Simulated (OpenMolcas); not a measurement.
# CsCl (SMILES [Cl][Cs]), step by step

We compute the energy (HF/ANO-R0), then the excited states (CASSCF(8,5)/ANO-R1), then the excited states (CASPT2(8,5)/ANO-R1) of CsCl. 

The calculation is run with OpenMolcas 26.06.

**What is known from experiment.**

The equilibrium Cs–Cl distance is 2.9063 Å by microwave spectroscopy, a compiled value [2]; another compilation gives 2.91 Å [1], which is the same length to fewer decimals. Two compiled bond energies refer to the diatomic molecule: 435 kJ/mol [4], an older figure that later values slightly exceed, and 105 kcal/mol [5], which is about 4 kJ/mol higher. Separation into the ions Cs⁺ and Cl⁻ takes 4.870 eV, a compiled experimental De [3]. This is a different quantity from the energy needed to form neutral atoms, and it is larger by about 0.3 eV, because ionizing caesium costs more than chlorine returns on taking up the electron. The equilibrium distance and De both refer to the potential minimum and can be set directly beside a static calculation, whereas a dissociation energy counted from the vibrational ground state is smaller by the zero-point energy, roughly 0.01 eV.

The compiled electric dipole moments are 10.36 D [1], 10.42 D [7] and 10.5 D [6]. The last is an old value, slightly above the modern one of about 10.4 D. For the quadrupole coupling of the ³⁵Cl nucleus, a magnitude of 3 MHz is compiled [8]; this is a rough, old figure, and later measurements give a smaller coupling, so it indicates only that the coupling is weak and is no test of a calculated field gradient.

Sources

[1] a printed reference work, on dipole moments and bond data of small molecules
[2] a printed reference work, on bond lengths and angles of gas-phase inorganic molecules
[3] a printed reference work, on ionic bond model for alkali halide molecules
[4] a printed reference work, on melting points, boiling points and bond dissociation energies
[5] a printed reference work, on polar covalence and bond energies of gaseous halides
[6] a printed reference work, on ionic character and dipole moments of diatomics
[7] a printed reference work, on bond lengths and dipole moments of small molecules
[8] a printed reference work, on nuclear quadrupole coupling in diatomic halides

This is context; the session makes no direct comparison.

## (1) The molecule

CsCl has 2 atoms, charge 0, and is taken as a singlet. As SMILES, `[Cl][Cs]`. The bond length is the measured one.

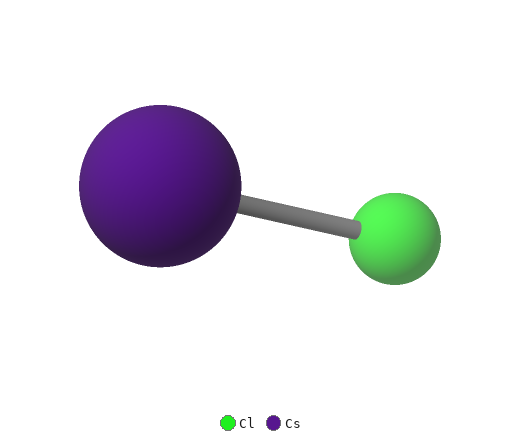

Viewed from a chosen angle; chlorine green, caesium purple.

## (2) A single-point energy at HF/ANO-R0 (sfX2C) (run 1)

step1.input reads:

```
&GATEWAY
Coord
2
angstrom
Cl       0.000000       0.000000       0.000000
Cs       0.000000       0.000000       2.906272
Basis = ANO-R0
Group = NoSym
&SEWARD
&SCF
PrOrbitals = 1 1
```

Launch:

```bash
$ export MOLCAS_MEM=1860
$ pymolcas step1.input > step1.log
```

Standard output:

```text
--- Start Module: gateway ---
[...]
--- Stop Module: gateway /rc=_RC_ALL_IS_WELL_ ---
--- Start Module: seward ---
[...]
      Basis functions           37
--- Stop Module: seward /rc=_RC_ALL_IS_WELL_ ---
[...]
--- Start Module: scf ---
[...]
       Convergence after   8 Iterations
[...]
::    Total SCF energy                              -8243.9953852489
[...]
      Total spin, S                                     0.0000000000
[...]
      Total electronic charge=   72.000000
      Total            charge=   -0.000000
[...]
      Dipole Moment (debye):
      Origin of the operator (angstrom)=    0.0000    0.0000    2.3009
                   X=  1.6192E-13               Y= -2.1564E-14               Z=  1.1136E+01           Total=  1.1136E+01
      Quadrupole Moment (debye*angstrom):
[...]
--- Stop Module: scf /rc=_RC_ALL_IS_WELL_ ---
[...]
```

Wall time 3.6 s (1 thread of Arm Neoverse V1, shared host); peak memory 0.38 GiB.

## (3) The excited states at CASSCF(8,5)/ANO-R1 (sfX2C, 3 states averaged) (run 2)

step2.inp reads:

```
>>> EXPORT MOLCAS_PRINT=2

&GATEWAY
  Coord
  2
  angstrom
  Cl       0.000000       0.000000       0.000000
  Cs       0.000000       0.000000       2.906272
  Basis = ANO-R0
  Group = NoSym

&SEWARD

&RASSCF
  FileOrb = $CurrDir/step1.ScfOrb
  Spin = 1
  Nactel = 8 0 0
  Inactive = 32
  Ras2 = 5
  CIRoot = 3 3 1
  OrbListing = Nothing
>>> COPY $Project.RunFile RUNFIL1
>>> COPY $Project.RasOrb INPORB

&GATEWAY
  Coord
  2
  angstrom
  Cl       0.000000       0.000000       0.000000
  Cs       0.000000       0.000000       2.906272
  Basis = ANO-R1
  Group = NoSym

&SEWARD
>>> COPY $Project.RunFile RUNFIL2

&EXPBAS

&RASSCF
  FileOrb = $Project.ExpOrb
  Spin = 1
  Nactel = 8 0 0
  Inactive = 32
  Ras2 = 5
  CIRoot = 3 3 1
  OrbListing = Nothing
  OrbAppear = Compact
```

Launch:

```bash
$ export MOLCAS_MEM=1860
$ pymolcas step2.inp > step2.log
```

Standard output, cut to the lines that bear on the results:

```text
[...]
      Basis functions           37
[...]
      Number of active orbitals                  5
[...]
      Spin quantum number                      0.0
[...]
      Active orbitals                            5
[...]
      Number of CSFs                            15
[...]
      Number of root(s) required                 3
[...]
      Convergence after 27 iterations
[...]
      printout of CI-coefficients larger than  0.05 for root  1
      energy=   -8244.001057
      conf/sym  11111     Coeff  Weight
             1  22220   0.94362 0.89043
             2  222ud   0.30852 0.09519
             4  22202  -0.11980 0.01435
[...]
      Natural orbitals and occupation numbers for root  1
      sym 1:   1.999980   1.999979   1.999979   1.946979   0.053083
      Natural orbitals and occupation numbers for root  2
      sym 1:   2.000000   1.000000   2.000000   2.000000   1.000000
      Natural orbitals and occupation numbers for root  3
      sym 1:   2.000000   2.000000   1.000000   2.000000   1.000000
      ************************************************************************************************************************
      *                                                    Final results                                                     *
[...]
::    RASSCF root number  1 Total energy:  -8244.00105656
::    RASSCF root number  2 Total energy:  -8243.96139688
::    RASSCF root number  3 Total energy:  -8243.96139688
[...]
      Basis functions           62
[...]
      Convergence after 17 iterations
[...]
      Natural orbitals and occupation numbers for root  1
      sym 1:   1.999999   1.999998   1.999998   1.999597   0.000409
      Natural orbitals and occupation numbers for root  2
      sym 1:   2.000000   1.000000   2.000000   2.000000   1.000000
      Natural orbitals and occupation numbers for root  3
      sym 1:   2.000000   2.000000   1.000000   2.000000   1.000000
      ************************************************************************************************************************
      *                                                    Final results                                                     *
[...]
::    RASSCF root number  1 Total energy:  -8244.10463158
::    RASSCF root number  2 Total energy:  -8243.98271785
::    RASSCF root number  3 Total energy:  -8243.98271785
[...]
      Total electronic charge=   72.000000
      Total            charge=   -0.000000
[...]
```

It took 13 s on 1 thread of Arm Neoverse V1, shared host; peak memory 0.41 GiB.

The roots found:

```tsv
excited state	energy (eV)
1	3.317
2	3.317
```

## (4) The vertical excitations at CASPT2(8,5)/ANO-R1 (sfX2C, ipea shift 0.25 Eh, pt2 variant MS, 3 states averaged) (run 3)

step3.inp reads:

```
&GATEWAY
  Coord
  2
  angstrom
  Cl       0.000000       0.000000       0.000000
  Cs       0.000000       0.000000       2.906272
  Basis=ANO-R1
  Group=NoSym

&SEWARD

&RASSCF
  FileOrb=$CurrDir/step2.RasOrb
  Spin=1
  Nactel=8 0 0
  Inactive=32
  Ras2=5
  CIRoot=3 3 1
  OrbListing=Nothing
  OrbAppear=Compact

&CASPT2
  Multistate=all
  Imaginary=0.2

&RASSI
  NrOfJobIphs=1 all
  IphNames
  JOBMIX
  EJob
```

Launch:

```bash
$ export MOLCAS_MEM=1860
$ pymolcas step3.inp > step3.log
```

Standard output, cut to the lines that bear on the results:

```text
[...]
      Basis functions           62
[...]
      Number of active orbitals                  5
[...]
      Spin quantum number                      0.0
[...]
      Active orbitals                            5
[...]
      Number of CSFs                            15
[...]
      Number of root(s) required                 3
[...]
      Convergence after  4 iterations
[...]
      printout of CI-coefficients larger than  0.05 for root  1
      energy=   -8244.104633
      conf/sym  11111     Coeff  Weight
             1  22220   0.99693 0.99386
             2  222ud   0.07750 0.00601
[...]
      Natural orbitals and occupation numbers for root  1
      sym 1:   1.999999   1.999998   1.999998   1.999598   0.000408
      Natural orbitals and occupation numbers for root  2
      sym 1:   2.000000   1.000000   2.000000   2.000000   1.000000
      Natural orbitals and occupation numbers for root  3
      sym 1:   2.000000   2.000000   1.000000   2.000000   1.000000
      ************************************************************************************************************************
      *                                                    Final results                                                     *
[...]
::    RASSCF root number  1 Total energy:  -8244.10463322
::    RASSCF root number  2 Total energy:  -8243.98271709
[...]
      Total electronic charge=   72.000000
      Total            charge=   -0.000000
[...]
      Dipole Moment (debye):
      Origin of the operator (angstrom)=    0.0000    0.0000    2.3009
                   X=  9.9070E-09               Y=  2.7355E-09               Z= -3.0544E+00           Total=  3.0544E+00
      Quadrupole Moment (debye*angstrom):
[...]
::    MS-CASPT2 Root  3     Total energy:  -8244.23752597
[...]
::    RASSI State    1     Total energy:   -8244.38820187154124
::    RASSI State    2     Total energy:   -8244.23752607648203
::    RASSI State    3     Total energy:   -8244.23752597380735
[...]
  SPIN-FREE ENERGIES:
  (Shifted by EMIN (a.u.) =      -8244.3882018715)
 SF State       Relative EMIN(au)   Rel lowest level(eV)    D:o, cm**(-1)      Abs_M
     1             0.0000000000        0.0000000000              0.0000         0.0
     2             0.1506757951        4.1000972573          33069.5146         1.0
     3             0.1506758977        4.1001000512          33069.5371         1.0
[...]
--- Stop Module: rassi /rc=_RC_ALL_IS_WELL_ ---
[...]
```

Run time: 8.1 s. Hardware: 1 thread of Arm Neoverse V1, shared host; peak memory 0.41 GiB.

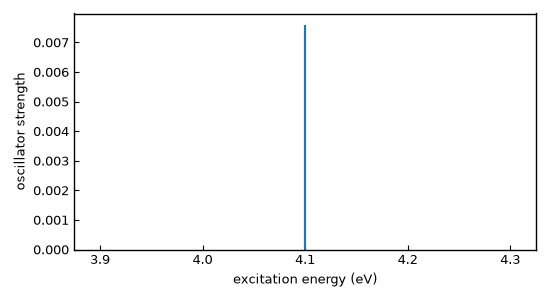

Vertical excitations as sticks.

The roots found:

```tsv
excited state	energy (eV)	strength
1	4.100	0.0076
2	4.100	0.0076
```

## (5) Results

| quantity | value |
| --- | --- |
| run 1, HF/ANO-R0: total energy | -8243.99539 Eh |
| run 1, HF/ANO-R0: dipole moment | 11.14 D |
| run 1, HF/ANO-R0: HOMO energy | -4.79 eV |
| run 1, HF/ANO-R0: LUMO energy | 0.92 eV |
| run 1, HF/ANO-R0: HOMO–LUMO gap | 5.70 eV |
| run 2, CASSCF(8,5)/ANO-R1: energy of the lowest of 3 roots | -8244.10463 Eh |
| run 2, CASSCF(8,5)/ANO-R1: dipole moment (CASSCF density) | 12.37 D |
| run 2, CASSCF(8,5)/ANO-R1: lowest excitation energy within this active space | 3.32 eV |
| run 3, CASPT2(8,5)/ANO-R1: energy of the lowest of 3 roots | -8244.38820 Eh |
| run 3, CASPT2(8,5)/ANO-R1: dipole moment (CASSCF density) | 12.37 D |
| run 3, CASPT2(8,5)/ANO-R1: lowest excitation energy within this active space | 4.10 eV |

What this shows: The orbitals (run 2, CASSCF(8,5)/ANO-R1) are averaged over several states, so each root lies above its own optimum (it can stand above Hartree-Fock), and forces and dipoles share that bias. The orbitals (run 3, CASPT2(8,5)/ANO-R1) are averaged over several states, so each root lies above its own optimum (it can stand above Hartree-Fock), and forces and dipoles share that bias.
